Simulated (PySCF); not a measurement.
# One shape, several levels: LiCl (SMILES [Li][Cl])

We compute a comparison of 5 runs (B2PLYP/STO-6G, UPBE0/STO-6G, UMP2/STO-6G, CCSD(T)/STO-6G, FCI/STO-6G) of LiCl. 

The results are computed with PySCF 2.14.0.

15 further runs of the same task are left out: 3 that didn't finish, 12 set aside as unsound or not needed.

**What is known from experiment.**

The values below are compiled in reference works and serve as a general check on a calculation, not as a fine test. They refer to the isolated molecule, not to the rock-salt crystal or to the dimer that is also present in the vapour.

The structure of the X ¹Σ⁺ ground state is known from molecular spectroscopy, with an equilibrium bond length r_e of 2.021 Å and a rotational constant B_e of 0.7065 cm⁻¹ [1]. A second compilation gives the equilibrium distance as 2.02 Å [6]. The rotational constant depends on the isotopic masses, and together with r_e it fits ⁷Li³⁵Cl.

The harmonic wavenumber ω_e of the same state is 643.3 cm⁻¹ [1]. A gas-phase Li–Cl stretch compiled from vibrational spectroscopy is put at 643 cm⁻¹ [8], which is the same number after rounding.

The electric dipole moment is listed as 7.09 D [6], 7.13 D [7] and 23.80 × 10⁻³⁰ C m [2], the last being equivalent to about 7.1 D. The two values in debye differ by 0.04 D.

For the bond energy, the compiled values are 469 kJ/mol, described as D_e for dissociation to neutral atoms [2], 464 kJ/mol [3] and 112 kcal/mol [4]. The two values in kJ/mol differ by 5 kJ/mol, and the third, once converted, lies close to the higher of them.

The first ionisation energy of the monomer is 9.57 eV [5].

One value is doubtful as labelled: a stretch of 641 cm⁻¹, described as the fundamental [2]. Anharmonicity places the fundamental of LiCl roughly 9 cm⁻¹ below ω_e, whereas this value is only about 2 cm⁻¹ below, so it is probably a harmonic constant.

Sources

[1] a printed reference work, on spectroscopic constants of diatomic molecules
[2] a printed reference work, on ionic bonding in gas-phase alkali halide molecules
[3] a printed reference work, on melting points, boiling points and bond dissociation energies
[4] a printed reference work, on polar covalence and bond energies of gaseous halides
[5] a printed reference work, on gas-phase ionization energies and ion thermochemistry of chlorine compounds
[6] a printed reference work, on thermodynamic properties and molecular dipole moments tables
[7] a printed reference work, on bond lengths and dipole moments of small molecules
[8] a printed reference work, on vibrational frequencies versus valence and coordination number

The runs below aren't set against these values.

## (1) The structure to begin with

LiCl: 2 atoms, total charge 0, spin state singlet. As SMILES, `[Li][Cl]`. The Li1–Cl2 distance was set to 3.625 Å, away from the relaxed value.

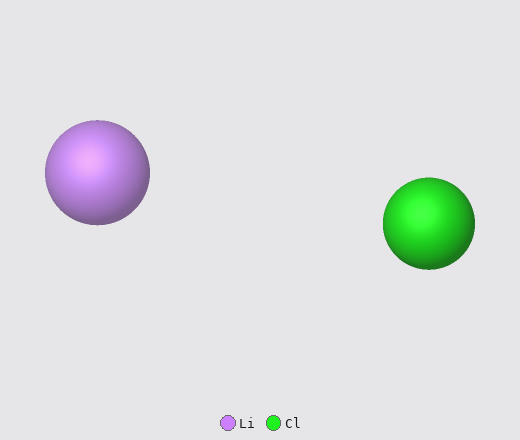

The structure, seen from a chosen angle (lithium purple, chlorine green).

## (2) The energy at B2PLYP/STO-6G (run 1)

The input, calc.py:

```python
from pyscf import gto, dft, mp

molecule = gto.M(
    atom='''
Li     4.210930    -1.503988     2.116618
Cl    -1.619609     0.578464    -0.814094
''',
    basis='sto-6g',
    spin=0,
    unit='bohr',
    verbose=3,
    max_memory=1860,
    charge=0,
)

mf = dft.RKS(molecule)
mf.xc = '0.53*HF + 0.47*B88, 0.73*LYP'
mf.grids.level = 5
mf.conv_tol = 1e-10
mf.kernel()
if not mf.converged:
    mf = mf.newton().run(mf.mo_coeff, mf.mo_occ)

pt = mp.MP2(mf, frozen=5).run()
energy = mf.e_tot + 0.27 * pt.e_corr
print('PT2 part  %.8f' % (0.27 * pt.e_corr))
print('E(%s) = %.9f' % ('B2PLYP', energy))
```

On the command line:

```sh
$ OMP_NUM_THREADS=1 python calc.py
```

Log:

```text
converged SCF energy = -465.845831340148
E(RMP2) = -465.885714051699  E_corr = -0.0398827115513292
E(SCS-RMP2) = -465.891761891042  E_corr = -0.0459305508937758
PT2 part  -0.01076833
E(B2PLYP) = -465.856599672
```

Run time: 1.8 s. Hardware: 1 thread of Arm Neoverse V1, shared host; peak memory 0.16 GiB.

## (3) A single-point energy at UPBE0/STO-6G (run 2)

The input, job.py:

```python
from pyscf import gto, dft

mol = gto.M(
    atom='''
Li     4.210930    -1.503988     2.116618
Cl    -1.619609     0.578464    -0.814094
''',
    unit='bohr',
    max_memory=1860,
    spin=0,
    verbose=3,
    basis='sto-6g',
)

calc0 = dft.UKS(mol)
calc0.xc = 'pbe0'
calc0.conv_tol = 1e-10
calc0.grids.level = 5
calc0.kernel()
if not calc0.converged:
    calc0 = calc0.newton().run(calc0.mo_coeff, calc0.mo_occ)
for _ in range(3):
    mo, _, stable, _ = calc0.stability(return_status=True)
    if stable:
        break
    calc0.kernel(calc0.make_rdm1(mo, calc0.mo_occ))

e_tot = calc0.e_tot
print('E(%s) = %.9f' % ('PBE0', e_tot))
```

On the command line:

```sh
$ OMP_NUM_THREADS=1 python job.py
```

Log:

```text
WARN: HOMO -0.0247922896117866 >= LUMO -0.0247922864051083

WARN: HOMO -0.0428980232687957 >= LUMO -0.0425937849783543

WARN: HOMO -0.0436247069230834 >= LUMO -0.0426976616822932

converged SCF energy = -465.886599788662  <S^2> = 1.6122666e-07  2S+1 = 1.0000003
<class 'pyscf.dft.uks.UKS'> wavefunction has an internal instability

WARN: HOMO -0.015228566333219 >= LUMO -0.0327960629843965

WARN: HOMO -0.0550734661955083 >= LUMO -0.0541413099267761

converged SCF energy = -465.889124655939  <S^2> = 0.32227906  2S+1 = 1.5129826
<class 'pyscf.dft.uks.UKS'> wavefunction is stable in the internal stability analysis
E(PBE0) = -465.889124656
```

It took 9.6 s on 1 thread of Arm Neoverse V1, shared host; peak memory 0.27 GiB.

Run 3 isn't shown in full; the table further down has it.

## (4) The energy at CCSD(T)/STO-6G (run 4)

The input, job.py:

```python
from pyscf import gto, scf, cc

mol = gto.M(
    atom='Li 2.228328 -0.795876 1.120066; Cl -0.857060 0.306110 -0.430800',
    max_memory=1860,
    basis='sto-6g',
    charge=0,
    verbose=3,
)

mf = scf.RHF(mol)
mf.conv_tol = 1e-10
mf.kernel()
if not mf.converged:
    mf = mf.newton().run(mf.mo_coeff, mf.mo_occ)

mycc = cc.CCSD(mf, frozen=5)
mycc.kernel()
e_t = mycc.ccsd_t()
e_tot = mycc.e_tot + e_t
print('E = %.10f Eh' % e_tot)
```

On the command line:

```sh
$ OMP_NUM_THREADS=1 python job.py
```

Log:

```text
converged SCF energy = -465.329399035762
E(CCSD) = -465.3671210177525  E_corr = -0.03772198199097994
CCSD(T) correction = -0.00265421735294458
E = -465.3697752351 Eh
```

Run time: 0.95 s. Hardware: 1 thread of Arm Neoverse V1, shared host; peak memory 0.1 GiB.

## (5) The energy at FCI/STO-6G (run 5)

The input, run.py:

```python
from pyscf import gto, mcscf
from pyscf import fci

system = gto.M(
    atom=[
    ('Li', (2.228328, -0.795876, 1.120066)),
    ('Cl', (-0.857060, 0.306110, -0.430800)),
],
    basis='sto-6g',
    verbose=3,
    max_memory=1860,
)

mf = system.RHF()
mf.conv_tol = 1e-10
mf.kernel()
if not mf.converged:
    mf = mf.newton().run(mf.mo_coeff, mf.mo_occ)

cas = mcscf.CASCI(mf, mf.mo_coeff.shape[-1] - 5, (system.nelec[0] - 5, system.nelec[1] - 5))  # full CI above the frozen core
cas.fcisolver = fci.direct_spin0.FCI(system)  # even spin states alone
cas.kernel()
print('<S^2> = %.4f' % cas.fcisolver.spin_square(cas.ci, cas.ncas, cas.nelecas)[0])
e_final = cas.e_tot
print('E = %.10f Eh' % e_final)
```

On the command line:

```sh
$ OMP_NUM_THREADS=1 python run.py
```

Log:

```text
converged SCF energy = -465.329399035762
CASCI E = -465.369204509930  E(CI) = -24.9983685770492  S^2 = 0.0000000
<S^2> = 0.0000
E = -465.3692045099 Eh
```

It took 1.1 s on 1 thread of Arm Neoverse V1, shared host; peak memory 0.12 GiB.

## (6) The series

| run | level | frozen core orbitals | follow instability | energy (Eh) | dipole moment (D) of the reference | HOMO energy (eV) | LUMO energy (eV) | wall time |
| --- | --- | --- | --- | --- | --- | --- | --- | --- |
| 1 | B2PLYP/STO-6G | 5 | – | -465.856600 | 10.04 | -4.60 | -1.28 | 1.8 s |
| 2 | UPBE0/STO-6G | – | yes | -465.889125 | 7.99 | -3.98 | -2.04 | 9.6 s |
| 3 | UMP2/STO-6G | 5 | yes | -465.358655 | 2.57 | -5.08 | 1.13 | 0.82 s |
| 4 | CCSD(T)/STO-6G | 5 | – | -465.369775 | 11.52 | -5.54 | 0.04 | 0.95 s |
| 5 | FCI/STO-6G | 5 | – | -465.369205 | 11.52 | -5.54 | 0.04 | 1.1 s |

## (7) What came out

```
                                          quantity          value
                               run 5: total energy  -465.36920 Eh
       run 5: dipole moment (Hartree–Fock density)        11.52 D
        run 5: HOMO energy (Hartree–Fock orbitals)       -5.54 eV
        run 5: LUMO energy (Hartree–Fock orbitals)        0.04 eV
      run 5: HOMO–LUMO gap (Hartree–Fock orbitals)        5.58 eV
run 5: correlation energy (5 core orbitals frozen)      -39.8 mEh
```

In words: Against full CI in this basis: UMP2 +10.5 mEh; CCSD(T) -0.6 mEh. Totals of different functionals can't be ranked against each other. In run 4 the T1 diagnostic is large, so a single reference may not serve. In runs 1, 2, 3, 4, 5 the basis is minimal, so the values are rough. Spin contamination of the reference: run 3 ⟨S²⟩ = 0.85, run 2 ⟨S²⟩ = 0.32. Where it is this large, the reference is a mixture of spin states, and values that rest on it are in doubt. All runs together took 14 s, the longest 9.6 s.
